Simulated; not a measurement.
**GaAs: relaxing cell and atoms**

Aim: for GaAs, one run (relaxing cell and atoms).

Method: DFT LDA, scalar-relativistic, plane waves, PAW.

**The experiment to reproduce.**

From a printed reference work, textbook, for a bulk crystal of GaAs at 298 K: lattice constant a 5.65325 ± 0.00002 Å.

How close the calculation comes is told below.

## 1. The starting structure

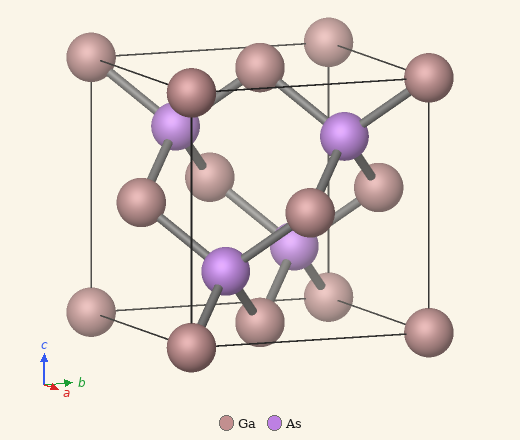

The starting structure, seen slightly off an axis (gallium pink, arsenic purple). Atoms on the faces are drawn again on the opposite ones. The cell drawn here is the conventional one.

Structure file:

```cif
data_structure
_symmetry_space_group_name_H-M 'P 1'
_symmetry_Int_Tables_number 1
_cell_length_a 3.9613
_cell_length_b 3.9613
_cell_length_c 3.9613
_cell_angle_alpha 60.000
_cell_angle_beta 60.000
_cell_angle_gamma 60.000
_cell_volume 43.95
loop_
_atom_site_label
_atom_site_type_symbol
_atom_site_fract_x
_atom_site_fract_y
_atom_site_fract_z
_atom_site_occupancy
Ga1 Ga 0.00000 0.00000 0.00000 1
As1 As 0.25000 0.25000 0.25000 1
```

## 2. Relaxing cell and atoms: GaAs, no spin

Input file input.yaml:

```yaml
crystal:
  lattice:
    - [0.0, 2.80105, 2.80105]
    - [2.80105, 0.0, 2.80105]
    - [2.80105, 2.80105, 0.0]
  atoms:
    - { symbol: Ga, position: [0.0, 0.0, 0.0] }
    - { symbol: As, position: [0.25, 0.25, 0.25] }
scf:
  occupations: { method: gaussian, width: 0.05 }
output:
  forces: true
  stress: true
  eigenvalues: true
  write_density: true
  write_potential: true
  elf: true
  volumetric_format: npy
hamiltonian:
  xc: lda
kpoints:
  mp_grid: { grid: [8, 8, 8] }
relax:
  f_tol: 0.003
  cell: { stress_tol: 0.02 }
```

Launch:

```
$ dft run input.yaml --threads 8 --pin off --max-ram 16384MiB --backend cpu --events-out ev --progress --plain --runs-dir out
```

Output:

```text
Warning: RAYON_NUM_THREADS=8 ignored (pool sized by the plan → 8); use --threads N
Engine: dft, x86_64-unknown-linux-gnu
Pseudopotentials: kind: paw
Pseudopotential: Ga, paw, valence charge 13, recommended cutoff 420 eV (normal), Ga.paw
Pseudopotential: As, paw, valence charge 15, recommended cutoff 420 eV (normal), As.paw
Functional definition: SPW92
  exchange = slater_x
  correlation = pw_c
Crystal: 2 atoms, lattice volume = 43.953 Å³
Basis set: ecut = 420 eV, 869 PW (Γ)
Bands: 18, of which v1, the nominal top of the filled ones, is band 14 counted from 1 (13 counted from 0)
Symmetry: 24 space group operations
Space group: F-43m (ITA 216), of the structure as read, at distance tolerance 3.5e-5 Å
k-points: 29 of 512 (time reversal used)
Non-local potential: Ga, projectors of the file, l = 0: 2, l = 1: 2, l = 2: 3, l = 3: 1
Non-local potential: As, projectors of the file, l = 0: 2, l = 1: 2, l = 2: 3, l = 3: 1
PAW form: soft (Blöchl's): semilocal exchange-correlation on the pseudo side does not see the compensation charge
PAW frozen core: Ga, regenerated for the run's functional, and the local potential with it (the file was generated under x = pbe(κ = 0.804, μ = 0.2195149727645171), c = pbe(β = 0.06672455060314922))
PAW frozen core: As, regenerated for the run's functional, and the local potential with it (the file was generated under x = pbe(κ = 0.804, μ = 0.2195149727645171), c = pbe(β = 0.06672455060314922))
PAW one-centre angular grid: Ga, 590 points (default); XC on 64 Gauss nodes
PAW one-centre angular grid: As, 590 points (default); XC on 64 Gauss nodes
Initial density: superposition of atomic densities (neutral atoms: chi_scale 0, normalization atom), corrected by the library's trained network
Initial wavefunctions: pseudopotential atomic-orbital guess
Functional: x = slater, c = lda
SCF iter   1: F=—  HF=-8481.295351 eV  |F-HF|=—  |Δ(HF+E_count)|=         —  Δρ=5.03e-3  dr2=7.09e-3  ethr=1.77e-3  ⟨swp⟩=5.9  Hψ=2544  notcnv=0
preconditioner: auto → none  [insulator: Δε(μ)=0.465 eV  Ē_g=15.602 eV  σ=0.050 eV  W_gap=1.00  n_scr=14 (ndim 8)  ℏωp=23.8 eV  f_vac=0.078  D(μ)=0.00/eV (n_scr^D=0)  ε∞_Penn≈3.3]
SCF iter   2: F=—  HF=-8481.292466 eV  |F-HF|=—  |Δ(HF+E_count)|=   2.89e-3  Δρ=2.52e-3  dr2=1.04e-3  ethr=2.53e-5  ⟨swp⟩=2.7  Hψ=1181  notcnv=0
SCF iter   3: F=—  HF=-8481.292397 eV  |F-HF|=—  |Δ(HF+E_count)|=   6.84e-5  Δρ=6.95e-4  dr2=1.89e-4  ethr=3.72e-6  ⟨swp⟩=2.0  Hψ=772  notcnv=0
SCF iter   4: F=—  HF=-8481.292313 eV  |F-HF|=—  |Δ(HF+E_count)|=   8.40e-5  Δρ=2.58e-4  dr2=1.23e-5  ethr=6.75e-7  ⟨swp⟩=2.0  Hψ=781  notcnv=0
SCF iter   5: F=—  HF=-8481.292306 eV  |F-HF|=—  |Δ(HF+E_count)|=   7.55e-6  Δρ=1.52e-5  dr2=9.00e-8  ethr=4.41e-8  ⟨swp⟩=2.0  Hψ=667  notcnv=0
SCF iter   6: F=-8481.292306 eV  HF=-8481.292306 eV  |F-HF|=2.34e-9  |Δ(HF+E_count)|=   1.06e-8  Δρ=3.85e-6  dr2=3.38e-9  ethr=3.21e-10  ⟨swp⟩=5.1  Hψ=3067  notcnv=0
SCF 1 converged in 6 iterations: F = -8481.292306 eV  dr2 = 3.38e-9
relax step   1: F+E_penalty+E_count = -8481.29230561 eV  Δ(F+E_penalty+E_count) = +0.000e0 eV  max|allowed force component| = 1.122e-16 eV/Å  Δτ_max = 0.0000 Å  P = +0.017 GPa  Ω = 43.953 Å³  (6 SCF iters, dr2 threshold 1.00e-7 eV, accepted)
Initial density: handed on by an earlier stage of this run
Initial wavefunctions: pseudopotential atomic-orbital guess (no wavefunctions were taken with the density)
iter 1 solved again at ethr=2.97e-7 eV; its pass at ethr=3.10e-3 eV (dr2=8.32e-5 eV) is discarded
SCF iter   1: F=—  HF=-8481.292306 eV  |F-HF|=—  |Δ(HF+E_count)|=         —  Δρ=3.89e-6  dr2=3.56e-9  ethr=2.97e-7  ⟨swp⟩=2.6  Hψ=3668  notcnv=0
eigensolver tolerance schedule: the retry pair's looser diagonalisation over-reported the residual by 23358.77 of it (diagonalisation noise at an unbounded share of the residual, at the tolerance the schedule requests for it); recorded, not acted on — ethr = c·dr2/N_el stays at c = 1.0e-1
preconditioner: auto → none  [insulator: Δε(μ)=0.490 eV  Ē_g=15.599 eV  σ=0.050 eV  W_gap=1.00  n_scr=14 (ndim 8)  ℏωp=23.8 eV  f_vac=0.068  D(μ)=0.00/eV (n_scr^D=0)  ε∞_Penn≈3.3]
SCF iter   2: F=—  HF=-8481.292306 eV  |F-HF|=—  |Δ(HF+E_count)|=   3.30e-7  Δρ=2.20e-6  dr2=1.52e-9  ethr=1.27e-11  ⟨swp⟩=3.2  Hψ=1182  notcnv=0
SCF iter   3: F=—  HF=-8481.292306 eV  |F-HF|=—  |Δ(HF+E_count)|=  5.13e-10  Δρ=1.15e-6  dr2=3.00e-10  ethr=5.44e-12  ⟨swp⟩=2.1  Hψ=810  notcnv=0
SCF iter   4: F=—  HF=-8481.292306 eV  |F-HF|=—  |Δ(HF+E_count)|=  2.36e-11  Δρ=1.28e-7  dr2=5.91e-12  ethr=1.07e-12  ⟨swp⟩=2.5  Hψ=940  notcnv=0
SCF iter   5: F=-8481.292306 eV  HF=-8481.292306 eV  |F-HF|=1.82e-12  |Δ(HF+E_count)|=  3.64e-12  Δρ=9.30e-8  dr2=2.70e-12  ethr=1.00e-12  ⟨swp⟩=4.8  Hψ=2088  notcnv=0
SCF 2 converged in 5 iterations: F = -8481.292306 eV  dr2 = 2.70e-12
relax step   2: F+E_penalty+E_count = -8481.29230561 eV  Δ(F+E_penalty+E_count) = -1.624e-9 eV  max|allowed force component| = 1.527e-16 eV/Å  Δτ_max = 0.0000 Å  P = +0.017 GPa  Ω = 43.953 Å³  stress off target by 1.74e-2 GPa  SCF on the basis re-selected at this cell (its energy is not comparable with the rows above)  (5 SCF iters)
basis re-selected at this cell: Δ(F+E_penalty+E_count) = -1.624e-9 eV, ΔP = +0.000 GPa vs the last step (what re-selecting the basis moved, of the pressure what is left beyond the Pulay correction that the steps carried, after the strain that the cell walked since its last selection, with what the two solves' SCF thresholds leave and, on support functions, any second-order correction that the steps lacked; it is no measure of the basis error at this ecutwfc). This SCF's stress stands 1.74e-2 GPa from its target on what of the cell is left free (relax.cell.stress_tol is 2.00e-2 GPa) and its largest allowed force component is 1.53e-16 eV/Å (relax.f_tol is 3.00e-3 eV/Å): within both
SCF converged after 5 iterations
Free energy (F): -8481.292306 eV
Harris-Foulkes:  -8481.292306 eV  (|F-HF|=1.82e-12)
Internal energy: -8481.292306 eV  (E = F + TS)
E sigma→0 (E₀):  -8481.292306 eV
Fermi energy:    8.497867 eV
--- Per-component energies (eV) ---
  E_band       = -314.753935
  E_kinetic    = 220.971256
  E_local      = -3886.825999  (includes V_loc(G=0)·N_el)
  E_nonlocal   = -238.556772
  E_hartree    = 1957.911239
  E_xc         = -148.325373
  E_vxc        = -138.913907  (∫ρ·V_xc dr)
  E_paw        = -3666.684945  (= ΣΔE_a)
  E_vpaw       = -187.250980  (= ΣTr[D̂ρ^β])
  E_aug_tail   = -0.000107  (compensation charges beyond the density's cutoff)
  E_ewald      = -2723.585314
  E_core_change = 3.803710  (= ΣΔE_core)
  E_smearing   = -0.000000  (= −TS)
  E_closure    = -0.000000  (closes the sum)
  Σ components = -8481.292306   (vs F -8481.292306, Δ=0.00e0)
--- Forces (eV/Å), atoms counted from 1 ---
  atom   1  Ga     0.00000000    -0.00000000     0.00000000
  atom   2  As    -0.00000000     0.00000000    -0.00000000
  max |Σ_I F_I| component: 2.50e-16 eV/Å
--- Stress (GPa, compression-positive) ---
        0.017368      -0.000000      -0.000000
       -0.000000       0.017368       0.000000
       -0.000000       0.000000       0.017368
  P = ⅓ Tr σ = 0.0174 GPa (0.174 kbar)
--- Band table (eV; the first three rows and the last of 29) ---
  k-point 0: bands = ["-27.0749", "-27.0749", "-27.0749", "-27.0638", "-27.0638", "-6.7031", "-6.7031", "-6.7031", "-6.6182", "-6.6182", "-4.7333", "8.2500", "8.2500", "8.2500", "8.7402", "11.9435", "11.9435", "11.9435"]
  k-point 1: bands = ["-27.0748", "-27.0747", "-27.0747", "-27.0637", "-27.0637", "-6.7184", "-6.6993", "-6.6993", "-6.6185", "-6.6185", "-4.5436", "6.2282", "8.0020", "8.0020", "9.8205", "12.3037", "12.3037", "12.4117"]
  k-point 2: bands = ["-27.0747", "-27.0744", "-27.0744", "-27.0636", "-27.0636", "-6.7515", "-6.6908", "-6.6908", "-6.6180", "-6.6180", "-4.0138", "3.9945", "7.5423", "7.5423", "9.6412", "12.8312", "12.8312", "14.1986"]
  k-point 28: bands = ["-27.0745", "-27.0741", "-27.0728", "-27.0639", "-27.0631", "-6.8115", "-6.6690", "-6.6553", "-6.6300", "-6.6146", "-2.0553", "1.4442", "4.5633", "4.7538", "12.9025", "12.9137", "13.6384", "14.2173"]
--- Relaxed structure (1 steps of the walk, 1 accepted, 1 SCFs on fresh bases) ---
  F+E_penalty+E_count = -8481.29230561 eV   max|allowed force component| = 1.527e-16 eV/Å   (the final SCF, on the basis selected at the relaxed cell)
  cell:  # Å, volume = 43.9534 Å³
    - [0.0, 2.80105, 2.80105]
    - [2.80105, 0.0, 2.80105]
    - [2.80105, 2.80105, 0.0]
  atoms:
    - { symbol: Ga, position: [0.0, 0.0, 0.0] }
    - { symbol: As, position: [0.24999999999999997, 0.24999999999999997, 0.24999999999999997] }
```

Wall time 0.84 s (8 threads of Intel Xeon Platinum 8488C (Sapphire Rapids), shared host); peak memory 0.44 GiB.

Relaxation path:

```
step  energy from step 1 (eV/cell)  largest force component (eV/Å)  pressure (GPa)  volume (Å³)
   1                        0.0000                          0.0000            0.02        43.95
   2                        0.0000                          0.0000            0.02        43.95
```

Step 1 is the start. Step 2 repeats the geometry before it on a plane-wave basis chosen anew for that cell, so its energy need not be comparable with the rows above.

Lengths and angles in the start's conventional setting:

|  | before | after | change |
| --- | --- | --- | --- |
| a (Å) | 5.602 | 5.602 | 0.0 % |
| b (Å) | 5.602 | 5.602 | 0.0 % |
| c (Å) | 5.602 | 5.602 | 0.0 % |
| volume (Å³/atom) | 21.98 | 21.98 | 0.0 % |
| shortest distance (Å) | 2.426 | 2.426 | 0.0 % |
| space group (0.01 Å) | F-43m | F-43m | same |

Forces and stress were held to the start's 24 operations: a distortion of lower symmetry was not tested.

The maps below are laid out on this run's own conventional cell (a, b, c = 5.602, 5.602, 5.602 Å).

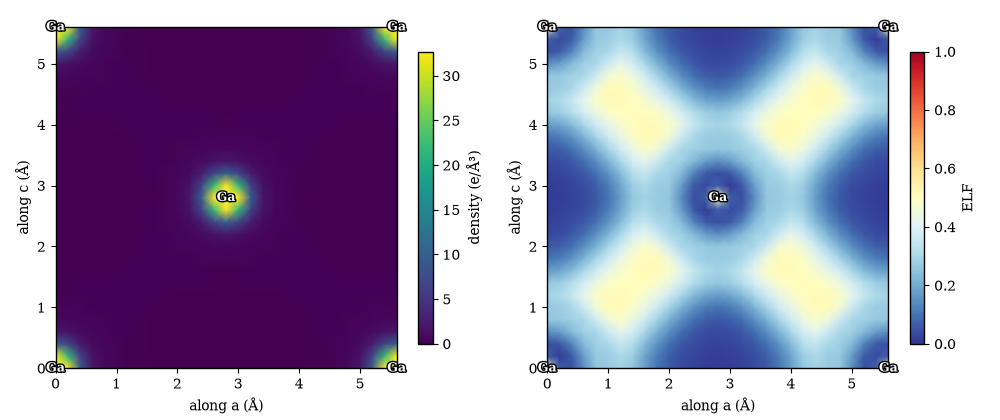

Density (left) and ELF (right) in a lattice plane of the grid's cell (edges 5.60 and 5.60 Å, at 0.000 of the third edge), which holds Ga. Only atoms in the plane are labelled; the density scale stops at 32.72 e/Å³. Both are smooth fields of the valence electrons: close to the nuclei they are not physical.

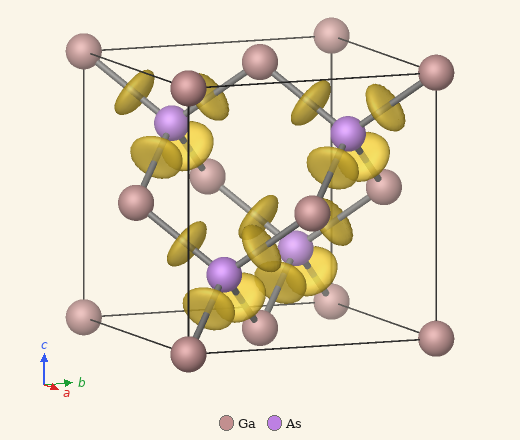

Surface of ELF = 0.71, drawn in one cell.

The highest ELF values outside the cores: 0.77 on the As–Ga line, 1.0 Å from As.

## 3. Results

```
step  volume (Å³/atom)  pressure (GPa)  energy (eV)  gap on the mesh (eV)    time
   2             21.98             0.0    -8481.292                  0.49  0.84 s
```

```
                           quantity                                                                      value
relaxed cell, step 2 (conventional)  a = 5.602 Å, b = 5.602 Å, c = 5.602 Å, α = 90.00°, β = 90.00°, γ = 90.00°
```

What this shows: Against the measured lattice constant a of GaAs, 5.65325 Å (298 K; a printed reference work, textbook), the calculated 5.602 Å is off by -0.9 %. That is the cell relaxed with LDA, without thermal expansion or zero-point motion.

The gaps are Kohn-Sham values of a semilocal functional, not quasiparticle or optical gaps. Such gaps usually fall short of the measured ones.
